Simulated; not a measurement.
# BN (hexagonal boron nitride): relaxing cell and atoms and phonons, part 2 of 2

The task, for BN (hexagonal boron nitride): 6 runs in a chain (relaxing cell and atoms and phonons).

DFT PBE+D3(BJ), scalar-relativistic, plane waves, PAW.

### 6 Phonons

It takes the final geometry of step 2.

The input, input.yaml:

```yaml
crystal:
  lattice:
    - [2.5065242294, 0.0, 0.0]
    - [-1.2532621147, 2.1707136579, 0.0]
    - [0.0, 0.0, 6.6178336651]
  atoms:
    - { symbol: B, position: [0.3333333333, 0.6666666667, 0.25] }
    - { symbol: "N", position: [0.6666666667, 0.3333333333, 0.25] }
    - { symbol: "N", position: [0.3333333333, 0.6666666667, 0.75] }
    - { symbol: B, position: [0.6666666667, 0.3333333333, 0.75] }
scf:
  occupations: { method: fixed }
output:
  eigenvalues: true
hamiltonian:
  xc: pbe
  dispersion: d3bj
kpoints:
  mp_grid: { grid: [12, 12, 4] }
basis:
  ecutwfc: 560
phonons:
  method: dfpt
  dielectric: false
  eigenvectors: true
  rigid_motions: translations
  masses: [{ species: B, mass: 10.01294 }, { species: "N", mass: 15.00011 }]
```

Launch:

```
$ dft run input.yaml --threads 4 --pin off --max-ram 8192MiB --backend cpu --events-out ev --progress --plain --runs-dir out
```

Standard output (excerpt; [...] marks lines left out):

```text
Warning: RAYON_NUM_THREADS=4 ignored (pool sized by the plan → 4); use --threads N
zone centre: on kpoints.mp_grid the ground state, and the responses unless they are solved on pairs of k-points, stand on 129 of the mesh's 576 k-points, reduced under 4 symmetry operations, with k and −k counted as one. Each operation leaves every solved displacement unchanged or reverses it
[...]
Pseudopotentials: kind: paw
Pseudopotential: B, paw, valence charge 3, recommended cutoff 420 eV (normal), B.paw
Pseudopotential: N, paw, valence charge 5, recommended cutoff 420 eV (normal), N.paw
Functional definition: PBE
[...]
Crystal: 4 atoms, lattice volume = 36.007 Å³
Basis set: ecut = 560 eV, 1069 PW (Γ), exchange–correlation on 40×40×108 points (8 copies of the dense FFT grid, shifted against one another)
Bands: 12, of which v1, the nominal top of the filled ones, is band 8 counted from 1 (7 counted from 0)
[...]
  k-point 0: bands = ["-13.0178", "-12.7154", "-1.4497", "0.7111", "3.4299", "3.4299", "3.4684", "3.4684", "10.0478", "15.1080", "16.3116", "16.3116"]
[...]
--- Phonons (Γ-DFPT): 4 representative perturbations + reference, on 129 of 576 k-points (Σ response iterations 12) ---
  k mesh reduced under 4 symmetry operations, with k and −k counted as one. Each operation leaves every solved displacement unchanged or reverses it
  ASR residual: 4.345e-4 → 0.000e0 eV/Å²; symmetrization residual: 6.194e-7 eV/Å²
  pairwise dispersion correction: d3bj (s6 = 1.0, s8 = 0.7875, a1 = 0.4289, a2_bohr = 4.4407), with the weights of each atom's references fixed at the reference crystal's, and the forces and stress that the weights' published response gives there kept as a pressure on the atom's counted [...]
  ASR residual per site (eV/Å²): 1.48e-4 4.35e-4 4.35e-4 1.48e-4
  Γ frequencies (cm⁻¹): 0.00 0.00 0.00 46.05 46.05 118.14 748.52 801.01 1364.17 1364.17 1364.25 1364.25
  non-analytic LO–TO correction: not included (Born effective charges unavailable; polar crystals: no LO–TO splitting at Γ)
```

It took 15 s on 4 threads of Arm Neoverse N1, shared host; peak memory 0.56 GiB.

Optical levels at the zone centre, without the three acoustic modes (i: imaginary):

| cm⁻¹ | THz | modes |
| --- | --- | --- |
| 46 | 1.38 | 2 |
| 118 | 3.54 | 1 |
| 749 | 22.44 | 1 |
| 801 | 24.01 | 1 |
| 1364 | 40.90 | 2 |
| 1364 | 40.90 | 2 |

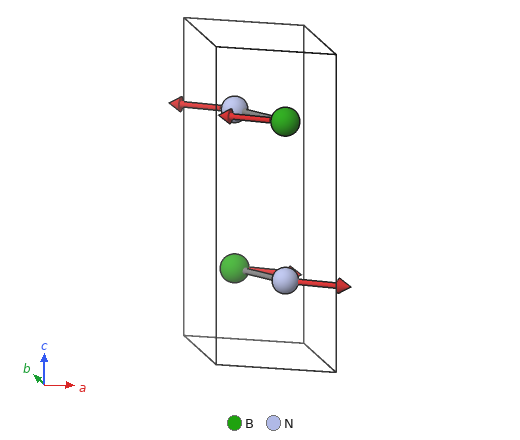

Displacements in the lowest optical mode (46 cm⁻¹), as red arrows in proportion to each atom's move. It is one member of a degenerate level, so its direction within the level is arbitrary.

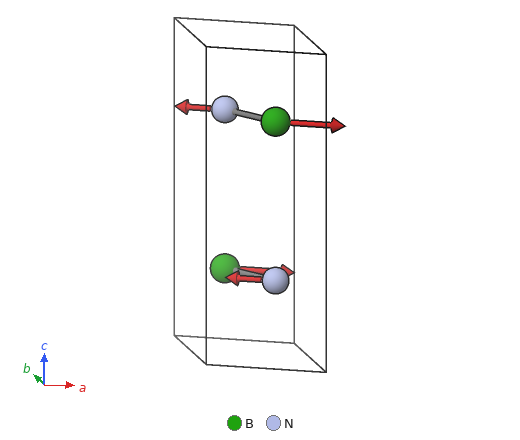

Displacements in the highest mode (1364 cm⁻¹), as red arrows in proportion to each atom's move. It is one member of a degenerate level, so its direction within the level is arbitrary.

### 7 Phonons

It takes the final geometry of step 2.

Edit input.yaml of step 6 so:

```diff
@@ -26,2 +26,2 @@
   rigid_motions: translations
-  masses: [{ species: B, mass: 10.01294 }, { species: "N", mass: 15.00011 }]
+  masses: [{ species: B, mass: 11.00931 }, { species: "N", mass: 15.00011 }]
```

Launch:

```
$ dft run input.yaml --threads 4 --pin off --max-ram 8192MiB --backend cpu --events-out ev --progress --plain --runs-dir out
```

Standard output (excerpt; [...] marks lines left out):

```text
Warning: RAYON_NUM_THREADS=4 ignored (pool sized by the plan → 4); use --threads N
zone centre: on kpoints.mp_grid the ground state, and the responses unless they are solved on pairs of k-points, stand on 129 of the mesh's 576 k-points, reduced under 4 symmetry operations, with k and −k counted as one. Each operation leaves every solved displacement unchanged or reverses it
[...]
Pseudopotentials: kind: paw
Pseudopotential: B, paw, valence charge 3, recommended cutoff 420 eV (normal), B.paw
Pseudopotential: N, paw, valence charge 5, recommended cutoff 420 eV (normal), N.paw
Functional definition: PBE
[...]
Crystal: 4 atoms, lattice volume = 36.007 Å³
Basis set: ecut = 560 eV, 1069 PW (Γ), exchange–correlation on 40×40×108 points (8 copies of the dense FFT grid, shifted against one another)
Bands: 12, of which v1, the nominal top of the filled ones, is band 8 counted from 1 (7 counted from 0)
[...]
  k-point 0: bands = ["-13.0178", "-12.7154", "-1.4497", "0.7111", "3.4299", "3.4299", "3.4684", "3.4684", "10.0478", "15.1080", "16.3116", "16.3116"]
[...]
--- Phonons (Γ-DFPT): 4 representative perturbations + reference, on 129 of 576 k-points (Σ response iterations 12) ---
  k mesh reduced under 4 symmetry operations, with k and −k counted as one. Each operation leaves every solved displacement unchanged or reverses it
  ASR residual: 4.347e-4 → 0.000e0 eV/Å²; symmetrization residual: 5.097e-7 eV/Å²
  pairwise dispersion correction: d3bj (s6 = 1.0, s8 = 0.7875, a1 = 0.4289, a2_bohr = 4.4407), with the weights of each atom's references fixed at the reference crystal's, and the forces and stress that the weights' published response gives there kept as a pressure on the atom's counted [...]
  ASR residual per site (eV/Å²): 1.47e-4 4.35e-4 4.35e-4 1.47e-4
  Γ frequencies (cm⁻¹): 0.00 0.00 0.00 45.16 45.16 115.83 727.93 779.12 1326.67 1326.67 1326.71 1326.71
  non-analytic LO–TO correction: not included (Born effective charges unavailable; polar crystals: no LO–TO splitting at Γ)
```

Run time: 15 s. Hardware: 4 threads of Arm Neoverse N1, shared host; peak memory 0.56 GiB.

The optical modes at Γ, the three translations left out (i: imaginary):

| cm⁻¹ | meV | modes |
| --- | --- | --- |
| 45 | 5.6 | 2 |
| 116 | 14.4 | 1 |
| 728 | 90.3 | 1 |
| 779 | 96.6 | 1 |
| 1327 | 164.5 | 4 |

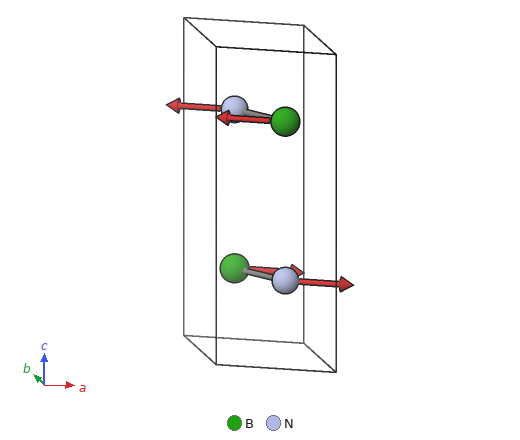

Displacements in the lowest optical mode (45 cm⁻¹), as red arrows in proportion to each atom's move. It is one member of a degenerate level, so its direction within the level is arbitrary.

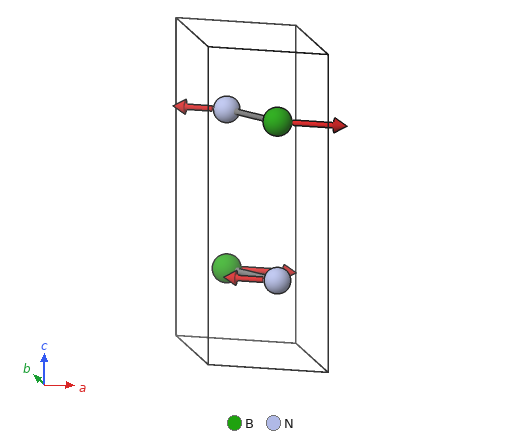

Displacements in the highest mode (1327 cm⁻¹), as red arrows in proportion to each atom's move. It is one member of a degenerate level, so its direction within the level is arbitrary.

### 8 Results

What follows sums up all 2 parts.

```
step  volume (Å³/atom)  pressure (GPa)  energy (eV)  gap on the mesh (eV)   time
   2              9.00             0.0    -1085.384                  4.27  5.4 s
```

| quantity | value |
| --- | --- |
| relaxed cell, step 2 | a = 2.507 Å, b = 2.507 Å, c = 6.618 Å, α = 90.00°, β = 90.00°, γ = 120.00° |
| optical modes at Γ (without the LO field) (step 3) | 46 to 1353 cm⁻¹ |
| optical modes at Γ (without the LO field) (step 4) | 47 to 1384 cm⁻¹ |
| optical modes at Γ (without the LO field) (step 5) | 46 to 1347 cm⁻¹ |
| optical modes at Γ (without the LO field) (step 6) | 46 to 1364 cm⁻¹ |
| optical modes at Γ (without the LO field) (step 7) | 45 to 1327 cm⁻¹ |

**Reading.** No zone-centre mode (step 3) is imaginary. That tests stability at Γ alone. These are transverse frequencies: in a polar insulator the field of longitudinal modes, left out here, lifts some of them. All optical modes at Γ (step 4) are real. All optical modes at Γ (step 5) are real. All optical modes at Γ (step 6) are real. All optical modes at Γ (step 7) are real. A measured lattice constant a of BN is 2.504 Å (a printed reference work, textbook); the calculated 2.507 Å misses it by +0.1 %. Measured lattice constant c of BN: 6.6612 Å (a printed reference work, textbook). This calculation gives 6.618 Å (-0.7 %). That is the cell relaxed with PBE+D3(BJ), without thermal expansion or zero-point motion.
